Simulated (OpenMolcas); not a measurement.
# SiF2 (SMILES F[Si]F): a chain of runs

Wanted: a single-point energy (HF/STO-3G), then a single-point energy (CASSCF(2,2)/STO-3G), then a single-point energy (CASPT2(2,2)/STO-3G), then a single-point energy (SC-NEVPT2(2,2)/STO-3G), then a single-point energy (MRCI(2,2)/STO-3G) of SiF2. 

The calculation is run with OpenMolcas 26.06.

3 further runs of the same task are left out: 2 that didn't finish, 1 set aside as unsound or not needed.

**What is known from experiment.**

The species is the free difluorosilylene molecule, with a singlet ground state, X ¹A₁. All values are taken from reference works.

Geometry offers the most direct comparison. Microwave spectroscopy gives an equilibrium Si–F distance of 1.590 Å and an equilibrium F–Si–F angle of 100.8° [5], which correspond to the minimum of a calculated potential surface. The effective r₀ angle is 101.0° [4]. The rotational constants A₀ = 1.021, B₀ = 0.294 and C₀ = 0.228 cm⁻¹ [4] belong to the ground vibrational level, so constants computed from a static geometry differ from them by vibrational averaging.

For the gas, the symmetric stretch is given as 853 cm⁻¹ and the bend as 344 cm⁻¹ [3]. A second compilation puts the bend at 345 cm⁻¹, listed with matrix data but possibly from gas-phase work, and the symmetric and antisymmetric stretches of the matrix-isolated molecule at 851.5 and 864.6 cm⁻¹ [2]. These are observed fundamentals. Harmonic frequencies should lie above them, by roughly 10 cm⁻¹ for the stretches and less for the bend. The matrix values also contain a shift due to the host, which a calculation on the free molecule leaves out.

The electric dipole moment of the singlet is 1.23 ± 0.02 D [1].

Two excited states have r₀ structures from electronic spectroscopy. The triplet ³B₁ has a bond length of 1.586 Å and an angle of 113.1°, and the singlet ¹B₁ has 1.601 Å and 115.9° [3]. The origin T₀₀ of the triplet lies 26319.478 cm⁻¹ above the ground state [3]. It connects the lowest vibrational levels of the two states, so its counterpart is the adiabatic energy difference corrected for the change in zero-point energy, not the vertical excitation energy. The singlet A ¹B₁ is excited from the ground state at 225 nm in laser-induced fluorescence on fluorine-containing plasmas [6]. That wavelength marks a vibronic transition and is likewise no measure of the vertical energy.

The enthalpy of formation is much less settled. The values for the gas are −638 ± 6 kJ/mol at 298 K [9], −619 ± 17 kJ/mol from tensimetric work [7], −587.85 kJ/mol [8] and −582 kJ/mol from transpiration measurements [7]. The first two agree within their uncertainties. The last two are older values and carry less weight. With 56 kJ/mol between the extremes, the set can expose a gross error in a computed enthalpy but cannot rank good methods.

The first ionisation energy of 11.29 ± 0.1 eV, from retarding-potential-difference electron impact [10], is an old threshold. Later values are lower, near 10.8 eV, and it is a poor target for calculation.

Sources

[1] a printed reference work, on gas-phase electric dipole moments of inorganic molecules
[2] a printed reference work, on vibrational frequencies of triatomic metal halides
[3] a printed reference work, on spectroscopy of triatomic heavy carbene analogs
[4] a printed reference work, on rotational constants and geometry of small molecules
[5] a printed reference work, on gas-phase molecular structures of inorganic molecules
[6] a printed reference work, on laser-induced fluorescence detection of plasma species
[7] a printed reference work, on structures and heats of formation of silylenes
[8] a printed reference work, on thermochemical and exergy tables of inorganic chemicals
[9] a printed reference work, on enthalpies of formation of free radicals
[10] a printed reference work, on ionization and appearance potentials of silicon compounds

This is context; the session makes no direct comparison.

### Step 1. The system as given

SiF2: 3 atoms, total charge 0, spin state singlet. SMILES: `F[Si]F`. The Si2–F3 distance was set to 2.402 Å, away from the relaxed value. At this shape a bond of the SMILES string is far longer than usual.

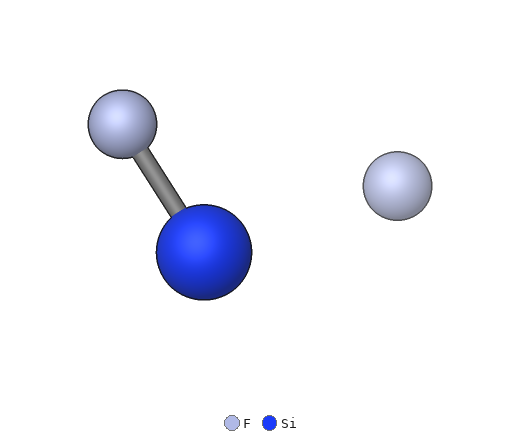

The structure, seen from a chosen angle (fluorine light blue, silicon blue).

### Step 2. The energy at HF/STO-3G (run 1)

The input, geom.xyz:

```xyz
3

F     -0.345466     1.823818     0.013993
Si    -1.106666     0.530618    -0.545507
F      0.428600    -1.200400     0.100700
```

The input, step1.input:

```
* F2Si Hartree-Fock

&GATEWAY
 BasLib=$CurrDir
 Coord=geom.xyz
 Basis=STO-3G
 Group=NoSym

&SEWARD

&SCF
 PrOrbitals=1 1
```

The basis set STO-3G is read from a file made from the Basis Set Exchange's data (not shown).

The run is started by

```console
$ export MOLCAS_MEM=1860
$ pymolcas step1.input > step1.log
```

What it wrote:

```text
--- Start Module: gateway ---
[...]
--- Stop Module: gateway /rc=_RC_ALL_IS_WELL_ ---
--- Start Module: seward ---
[...]
      Basis functions           19
--- Stop Module: seward /rc=_RC_ALL_IS_WELL_ ---
--- Start Module: scf ---
[...]
       Convergence after  13 Iterations
[...]
::    Total SCF energy                               -481.5025465072
[...]
      Total spin, S                                     0.0000000000
[...]
      Total electronic charge=   32.000000
      Total            charge=   -0.000000
[...]
      Dipole Moment (debye):
      Origin of the operator (angstrom)=   -0.4454    0.4045   -0.1983
                   X= -2.2641E+00               Y=  2.0264E+00               Z= -1.0115E+00           Total=  3.2025E+00
      Quadrupole Moment (debye*angstrom):
[...]
--- Stop Module: scf /rc=_RC_ALL_IS_WELL_ ---
[...]
```

Wall time 1.6 s (1 thread of Arm Neoverse V1, shared host); peak memory 0.37 GiB.

### Step 3. A single-point energy at CASSCF(2,2)/STO-3G (run 2)

geom.xyz is that of step 2.

The input, step2.input:

```
* F2Si CASSCF
>>> EXPORT MOLCAS_PRINT=2

&GATEWAY
 BasLib = $CurrDir
 Coord = geom.xyz
 Basis = STO-3G
 Group = NoSym

&SEWARD

&RASSCF
 FileOrb = $CurrDir/step1.ScfOrb
 Spin = 1
 Nactel = 2 0 0
 Inactive = 15
 Ras2 = 2
 OrbListing = Nothing
```

The basis set STO-3G is read from a file made from the Basis Set Exchange's data (not shown).

The run is started by

```console
$ export MOLCAS_MEM=1860
$ pymolcas step2.input > step2.log
```

What it wrote:

```text
--- Start Module: gateway ---
[...]
--- Stop Module: gateway /rc=_RC_ALL_IS_WELL_ ---
--- Start Module: seward ---
[...]
      Basis functions           19
--- Stop Module: seward /rc=_RC_ALL_IS_WELL_ ---
--- Start Module: rasscf ---
[...]
      Number of active orbitals                  2
[...]
      Spin quantum number                      0.0
[...]
      Active orbitals                            2
[...]
      Number of CSFs                             3
[...]
      Number of root(s) required                 1
[...]
 ###    WARNING: Large orbital rotation.                                     ###
 ###############################################################################
      Molecular orbital  16 of symmetry 1 MO space 2  weight is    0.459163
[...]
      Convergence after 11 iterations
[...]
      printout of CI-coefficients larger than  0.05 for root  1
      energy=    -481.514091
      conf/sym  11     Coeff  Weight
             1  20   0.99106 0.98220
             3  02  -0.13343 0.01780
      Natural orbitals and occupation numbers for root  1
      sym 1:   1.964392   0.035608
      ************************************************************************************************************************
      *                                                    Final results                                                     *
[...]
::    RASSCF root number  1 Total energy:   -481.51409100
[...]
      Total electronic charge=   32.000000
      Total            charge=   -0.000000
[...]
      Dipole Moment (debye):
      Origin of the operator (angstrom)=   -0.4454    0.4045   -0.1983
                   X= -2.3713E+00               Y=  1.9696E+00               Z= -1.0763E+00           Total=  3.2651E+00
      Quadrupole Moment (debye*angstrom):
[...]
--- Stop Module: rasscf /rc=_RC_ALL_IS_WELL_ ---
[...]
```

It took 1.6 s on 1 thread of Arm Neoverse V1, shared host; peak memory 0.37 GiB.

### Step 4. A single-point energy at CASPT2(2,2)/STO-3G (run 3)

geom.xyz is that of step 3.

The input, step3.input:

```
&GATEWAY
  BasLib=$CurrDir
  Coord=geom.xyz
  Basis=STO-3G
  Group=NoSym

&SEWARD

&RASSCF
  FileOrb=$CurrDir/step2.RasOrb
  Spin=1
  Nactel=2 0 0
  Inactive=15
  Ras2=2
  OrbListing=Nothing

&CASPT2
  Imaginary=0.1
  Frozen=7
```

The basis set STO-3G is read from a file made from the Basis Set Exchange's data (not shown).

The run is started by

```console
$ export MOLCAS_MEM=1860
$ pymolcas step3.input > step3.log
```

What it wrote:

```text
--- Start Module: gateway ---
[...]
--- Stop Module: gateway /rc=_RC_ALL_IS_WELL_ ---
[...]
      Basis functions           19
[...]
--- Start Module: rasscf ---
[...]
      Number of active orbitals                  2
[...]
      Spin quantum number                      0.0
[...]
      Active orbitals                            2
[...]
      Number of CSFs                             3
[...]
      Number of root(s) required                 1
[...]
      Convergence after  4 iterations
[...]
      printout of CI-coefficients larger than  0.05 for root  1
      energy=    -481.514091
      conf/sym  11     Coeff  Weight
             1  20   0.99106 0.98220
             3  02  -0.13343 0.01780
      Natural orbitals and occupation numbers for root  1
      sym 1:   1.964392   0.035608
      ************************************************************************************************************************
      *                                                    Final results                                                     *
[...]
::    RASSCF root number  1 Total energy:   -481.51409100
[...]
      Total electronic charge=   32.000000
      Total            charge=   -0.000000
[...]
      Dipole Moment (debye):
      Origin of the operator (angstrom)=   -0.4454    0.4045   -0.1983
                   X= -2.3713E+00               Y=  1.9696E+00               Z= -1.0763E+00           Total=  3.2651E+00
      Quadrupole Moment (debye*angstrom):
[...]
--- Stop Module: rasscf /rc=_RC_ALL_IS_WELL_ ---
--- Start Module: caspt2 ---
[...]
      E2 (Variational):          -0.0947721929
      Total energy:            -481.6088631960
[...]
      Reference weight:           0.92397
[...]
::    CASPT2 Root  1     Total energy:   -481.60886320
[...]
--- Stop Module: caspt2 /rc=_RC_ALL_IS_WELL_ ---
[...]
```

Wall time 1.6 s (1 thread of Arm Neoverse V1, shared host); peak memory 0.37 GiB.

### Step 5. The energy at SC-NEVPT2(2,2)/STO-3G (run 4)

geom.xyz is that of step 4.

The input, step4.input:

```
* F2Si NEVPT2
>>> EXPORT MOLCAS_PRINT=2

&gateway
 baslib = $CurrDir
 coord = geom.xyz
 basis = STO-3G
 group = NoSym

&seward

&rasscf
 fileorb = $CurrDir/step2.RasOrb
 spin = 1
 nactel = 2 0 0
 inactive = 15
 ras2 = 2
 orblisting = Nothing

&caspt2
 sc-nevpt2
 frozen = 7
```

The basis set STO-3G is read from a file made from the Basis Set Exchange's data (not shown).

The run is started by

```console
$ export MOLCAS_MEM=1860
$ pymolcas step4.input > step4.log
```

What it wrote:

```text
--- Start Module: gateway ---
[...]
--- Stop Module: gateway /rc=_RC_ALL_IS_WELL_ ---
[...]
      Basis functions           19
[...]
--- Start Module: rasscf ---
[...]
      Number of active orbitals                  2
[...]
      Spin quantum number                      0.0
[...]
      Active orbitals                            2
[...]
      Number of CSFs                             3
[...]
      Number of root(s) required                 1
[...]
      Convergence after  4 iterations
[...]
      printout of CI-coefficients larger than  0.05 for root  1
      energy=    -481.514091
      conf/sym  11     Coeff  Weight
             1  20   0.99106 0.98220
             3  02  -0.13343 0.01780
      Natural orbitals and occupation numbers for root  1
      sym 1:   1.964392   0.035608
      ************************************************************************************************************************
      *                                                    Final results                                                     *
[...]
::    RASSCF root number  1 Total energy:   -481.51409100
[...]
      Total electronic charge=   32.000000
      Total            charge=   -0.000000
[...]
      Dipole Moment (debye):
      Origin of the operator (angstrom)=   -0.4454    0.4045   -0.1983
                   X= -2.3713E+00               Y=  1.9696E+00               Z= -1.0763E+00           Total=  3.2651E+00
      Quadrupole Moment (debye*angstrom):
[...]
--- Stop Module: rasscf /rc=_RC_ALL_IS_WELL_ ---
--- Start Module: caspt2 ---
[...]
      E2 (Variational):          -0.0896196887
[...]
      E2 (Variational):          -0.0896131208
      Total energy:            -481.6037041238
[...]
      Reference weight:           0.93040
[...]
::    SC-NEVPT2 Root  1     Total energy:   -481.60370412
[...]
--- Stop Module: caspt2 /rc=_RC_ALL_IS_WELL_ ---
[...]
```

It took 1.6 s on 1 thread of Arm Neoverse V1, shared host; peak memory 0.37 GiB.

### Step 6. A single-point energy at MRCI(2,2)/STO-3G (run 5)

geom.xyz is that of step 5.

The input, step5.input:

```
* F2Si MRCI
>>> EXPORT MOLCAS_PRINT=2

&GATEWAY
  BasLib=$CurrDir
  Coord=geom.xyz
  Basis=STO-3G
  Group=NoSym

&SEWARD

&RASSCF
  FileOrb=$CurrDir/step2.RasOrb
  Spin=1
  Nactel=2 0 0
  Inactive=15
  Ras2=2
  OrbListing=Nothing

&MOTRA
  LumOrb
  Frozen=7

&GUGA
  Electrons=18
  Spin=1
  Inactive=8
  Active=2
  CIAll=1

&MRCI
  SDCI
```

The basis set STO-3G is read from a file made from the Basis Set Exchange's data (not shown).

The run is started by

```console
$ export MOLCAS_MEM=1860
$ pymolcas step5.input > step5.log
```

What it wrote:

```text
--- Start Module: gateway ---
[...]
--- Stop Module: gateway /rc=_RC_ALL_IS_WELL_ ---
[...]
      Basis functions           19
[...]
      Number of active orbitals                  2
[...]
      Spin quantum number                      0.0
[...]
      Active orbitals                            2
[...]
      Number of CSFs                             3
[...]
      Number of root(s) required                 1
[...]
      Convergence after  4 iterations
[...]
      printout of CI-coefficients larger than  0.05 for root  1
      energy=    -481.514091
      conf/sym  11     Coeff  Weight
             1  20   0.99106 0.98220
             3  02  -0.13343 0.01780
      Natural orbitals and occupation numbers for root  1
      sym 1:   1.964392   0.035608
      ************************************************************************************************************************
      *                                                    Final results                                                     *
[...]
::    RASSCF root number  1 Total energy:   -481.51409100
[...]
      Dipole Moment (debye):
      Origin of the operator (angstrom)=   -0.4454    0.4045   -0.1983
                   X= -2.3713E+00               Y=  1.9696E+00               Z= -1.0763E+00           Total=  3.2651E+00
      Quadrupole Moment (debye*angstrom):
[...]
--- Start Module: guga ---
[...]
--- Stop Module: guga /rc=_RC_ALL_IS_WELL_ ---
[...]
       (But an ACPF correction will be computed)
       USE THE DEFAULT ACPF G-VALUE GFAC=  0.11111111111111110
[...]
                      CI ENERGY:  -481.64054382
[...]
                ACPF CORRECTION:    -0.02372041
[...]
      Total electronic charge=   32.000000
      Total            charge=   -0.000000
[...]
     ACPF CORRECTION:     -0.02372041
[...]
  CI State   1     Total energy:   -481.64054382     QDav:     -0.02732620     QACPF:     -0.02372041
[...]
```

Run time: 1.9 s. Hardware: 1 thread of Arm Neoverse V1, shared host; peak memory 0.37 GiB.

### Step 7. Summary of results

```
                       quantity                                                                value
 run 1, HF/STO-3G: total energy                                                        -481.50255 Eh
run 1, HF/STO-3G: dipole moment                                                               3.20 D
  run 1, HF/STO-3G: HOMO energy                                                             -4.83 eV
  run 1, HF/STO-3G: LUMO energy                                                              5.33 eV
run 1, HF/STO-3G: HOMO–LUMO gap                                                             10.16 eV
      run 2, CASSCF(2,2)/STO-3G  no result (a known fault or a wrong state: its values are left out)
      run 3, CASPT2(2,2)/STO-3G  no result (a known fault or a wrong state: its values are left out)
   run 4, SC-NEVPT2(2,2)/STO-3G  no result (a known fault or a wrong state: its values are left out)
        run 5, MRCI(2,2)/STO-3G  no result (a known fault or a wrong state: its values are left out)
```

What this shows: 4 of the 5 runs ended normally but are set aside, since settings or state are in doubt.
